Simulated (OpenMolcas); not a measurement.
# CCSD(T)/ANO-RCC-VTZP (DKH2) run of GeO (SMILES [O]=[Ge])

What is the energy change on altering one bond length of GeO at CCSD(T)/ANO-RCC-VTZP (DKH2)? 

Program for the calculation: OpenMolcas 26.06.

4 further runs of the same task are left out: 2 for a known fault of the program, 2 that didn't finish.

**What is known from experiment.**

Germanium monoxide is a closed-shell diatomic with ten valence electrons, isovalent with CO and SiO, and it has a short, strong and polar multiple bond.

The equilibrium Ge–O distance in the X ¹Σ⁺ ground state, compiled from spectroscopy, is 1.625 Å [2]. Two other reference works give 1.651 Å [3] and 1.650 Å [4] for the gaseous molecule. These are old values, too long by about 0.03 Å, and the shorter distance is the one to set beside a computed equilibrium geometry.

The harmonic wavenumber ωₑ of the ground state is 986.49 cm⁻¹, also a compiled spectroscopic value [2]. The observed stretching fundamental of ⁷⁴Ge¹⁶O in an inert gas matrix is 973 cm⁻¹ [5]. The two are different quantities: anharmonicity lowers the fundamental by roughly 9 cm⁻¹, and the matrix can shift it further. A harmonic calculation therefore belongs beside ωₑ.

For the strength of the bond, reference works give 669 kJ/mol [6] and, in an older compilation, a dissociation energy of 6.89 eV [7]; on a common scale they differ by about 4 kJ/mol. Both are somewhat higher than the later accepted value of roughly 660 kJ/mol. The polarity of the bond appears in a total dipole moment of 3.282 D for the gaseous molecule [1].

The compiled standard entropy of the gas, 219.91 J/(mol K) [8], is an old value, lower than later tables by about 4 J/(mol K).

Sources

[1] a printed reference work, on electric dipole moments of small molecules
[2] a printed reference work, on spectroscopic constants of ground-state diatomic molecules
[3] a printed reference work, on bond energies and lengths of gaseous monoxides
[4] a printed reference work, on bond properties of heteronuclear diatomic molecules
[5] a printed reference work, on vibrational frequencies of diatomic molecules and radicals
[6] a printed reference work, on melting points, boiling points and bond dissociation energies
[7] a printed reference work, on electron affinities and diatomic molecule dissociation energies
[8] a printed reference work, on germanium electrode potentials and thermodynamic data

The runs below aren't set against these values.

## (1) The molecule

The species is GeO (2 atoms), meant as a singlet with charge 0. As SMILES, `[O]=[Ge]`. The coordinates come from a PBE0-D4/def2-TZVP relaxation.

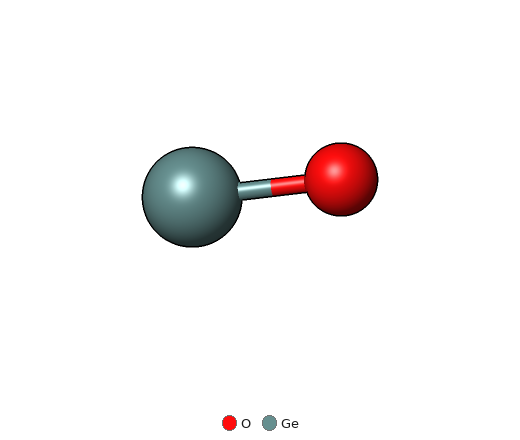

Viewed from a chosen angle; oxygen red, germanium teal.

## (2) The energy at CCSD(T)/ANO-RCC-VTZP (DKH2)

File job.inp:

```
&GATEWAY
COORD
2
bohr
O      0.00000000     0.00000000    -0.04353929
Ge     0.00000000     0.00000000     3.02267363
BASIS = ANO-RCC-VTZP
GROUP = NoSym
&SEWARD
&SCF
PRORBITALS = 0
&RASSCF
FILEORB = $Project.ScfOrb
SPIN = 1
NACTEL = 0 0 0
INACTIVE = 20
RAS2 = 0
OUTORBITALS = Canonical
ORBLISTING = Nothing
&MOTRA
JOBIPH
FROZEN = 10
&CCSDT
CCT
TRIPLES = 2
ITERATIONS = 50
EXTRAPOLATION = 5 4
```

Run with:

```sh
$ export MOLCAS_MEM=1860
$ pymolcas job.inp > job.log
```

The program printed:

```text
--- Start Module: gateway ---
[...]
--- Stop Module: gateway /rc=_RC_ALL_IS_WELL_ ---
[...]
      Basis functions           73
[...]
       Convergence after  12 Iterations
[...]
::    Total SCF energy                              -2171.9791676044
[...]
      Total spin, S                                     0.0000000000
[...]
      Number of active orbitals                  0
[...]
      Spin quantum number                      0.0
[...]
      Active orbitals                            0
[...]
      Number of CSFs                             1
[...]
      Number of root(s) required                 1
[...]
      Convergence after  4 iterations
[...]
      Natural orbitals and occupation numbers for root  1
      ************************************************************************************************************************
      *                                                    Final results                                                     *
      ************************************************************************************************************************
[...]
::    RASSCF root number  1 Total energy:  -2171.97916760
[...]
      Total electronic charge=   40.000000
      Total            charge=   -0.000000
[...]
      Dipole Moment (debye):
      Origin of the operator (angstrom)=    0.0000    0.0000    1.3109
                   X= -2.8181E-13               Y=  4.0364E-11               Z=  4.3046E+00           Total=  4.3046E+00
      Quadrupole Moment (debye*angstrom):
[...]
--- Start Module: motra ---
[...]
      *** WARNING: Default frozen orbitals is overwritten by user input.
      *** Default values:  15
[...]
--- Stop Module: motra /rc=_RC_ALL_IS_WELL_ ---
--- Start Module: ccsdt ---
[...]
      Convergence after                    14  Iterations
      Total energy (diff) :   -2172.67945938      -0.00000002
[...]
 METHOD                       : CCSD+T(CCSD)+<T3(1)WT1> = CCSD(T)
[...]
       CCSD     =     -2172.6794593765230
[...]
--- Stop Module: ccsdt /rc=_RC_ALL_IS_WELL_ ---
[...]
```

Wall time 17 s (1 thread of Arm Neoverse V2, shared host); peak memory 0.44 GiB.

## (3) The distorted shape at the same level

File job.inp:

```
&GATEWAY
 Coord
 2
 bohr
 O      0.00000000     0.00000000    -0.81006890
 Ge     0.00000000     0.00000000     3.02267363
 Basis=ANO-RCC-VTZP
 Group=NoSym

&SEWARD

&SCF
 PrOrbitals=0

&RASSCF
 FileOrb=$Project.ScfOrb
 Spin=1
 Nactel=0 0 0
 Inactive=20
 Ras2=0
 OutOrbitals=Canonical
 OrbListing=Nothing

&MOTRA
 JobIph
 Frozen=10

&CCSDT
 CCT
 Triples=2
 Iterations=50
 Extrapolation=5 4
```

Run with:

```sh
$ export MOLCAS_MEM=1860
$ pymolcas job.inp > job.log
```

The program printed:

```text
--- Start Module: gateway ---
[...]
--- Stop Module: gateway /rc=_RC_ALL_IS_WELL_ ---
[...]
      Basis functions           73
[...]
       Convergence after  14 Iterations
[...]
::    Total SCF energy                              -2171.8722415045
[...]
      Total spin, S                                     0.0000000000
[...]
      Number of active orbitals                  0
[...]
      Spin quantum number                      0.0
[...]
      Active orbitals                            0
[...]
      Number of CSFs                             1
[...]
      Number of root(s) required                 1
[...]
      Convergence after  4 iterations
[...]
      Natural orbitals and occupation numbers for root  1
      ************************************************************************************************************************
      *                                                    Final results                                                     *
      ************************************************************************************************************************
[...]
::    RASSCF root number  1 Total energy:  -2171.87224150
[...]
      Total electronic charge=   40.000000
      Total            charge=   -0.000000
[...]
      Dipole Moment (debye):
      Origin of the operator (angstrom)=    0.0000    0.0000    1.2387
                   X=  5.8076E-12               Y= -3.1324E-12               Z=  6.7066E+00           Total=  6.7066E+00
      Quadrupole Moment (debye*angstrom):
[...]
--- Start Module: motra ---
[...]
      *** WARNING: Default frozen orbitals is overwritten by user input.
      *** Default values:  15
[...]
--- Stop Module: motra /rc=_RC_ALL_IS_WELL_ ---
--- Start Module: ccsdt ---
[...]
      Convergence after                    18  Iterations
      Total energy (diff) :   -2172.59764774      -0.00000008
[...]
 METHOD                       : CCSD+T(CCSD)+<T3(1)WT1> = CCSD(T)
[...]
       CCSD     =     -2172.5976477388263
[...]
--- Stop Module: ccsdt /rc=_RC_ALL_IS_WELL_ ---
[...]
```

Run time: 19 s. Hardware: 1 thread of Arm Neoverse V2, shared host; peak memory 0.44 GiB.

## (4) Outcome

At CCSD(T)/ANO-RCC-VTZP (DKH2), 10 core orbitals frozen:

```
                                                          quantity           value
                                         first shape: total energy  -2172.70293 Eh
                   first shape: dipole moment (mean-field density)          4.30 D
                  first shape: HOMO energy (Hartree–Fock orbitals)       -11.65 eV
                  first shape: LUMO energy (Hartree–Fock orbitals)         0.93 eV
                first shape: HOMO–LUMO gap (Hartree–Fock orbitals)        12.58 eV
         first shape: correlation energy (10 core orbitals frozen)      -723.8 mEh
                                       first shape: (T) correction      -23.47 mEh
                                     distorted shape: total energy  -2172.63574 Eh
               distorted shape: dipole moment (mean-field density)          6.71 D
              distorted shape: HOMO energy (Hartree–Fock orbitals)       -10.43 eV
              distorted shape: LUMO energy (Hartree–Fock orbitals)        -0.37 eV
            distorted shape: HOMO–LUMO gap (Hartree–Fock orbitals)        10.06 eV
     distorted shape: correlation energy (10 core orbitals frozen)      -763.5 mEh
                                   distorted shape: (T) correction      -38.10 mEh
energy change with the O1–Ge2 bond stretched from 1.623 to 2.028 Å        1.828 eV
```

**Reading.** With the O1–Ge2 bond stretched from 1.623 to 2.028 Å the energy rises by 1.83 eV (42 kcal/mol). The first shape isn't relaxed at this level, so the change isn't measured from a minimum. The triples (first shape) make up 3.2 % of the correlation energy. The triples (distorted shape) make up 5.0 % of the correlation energy.
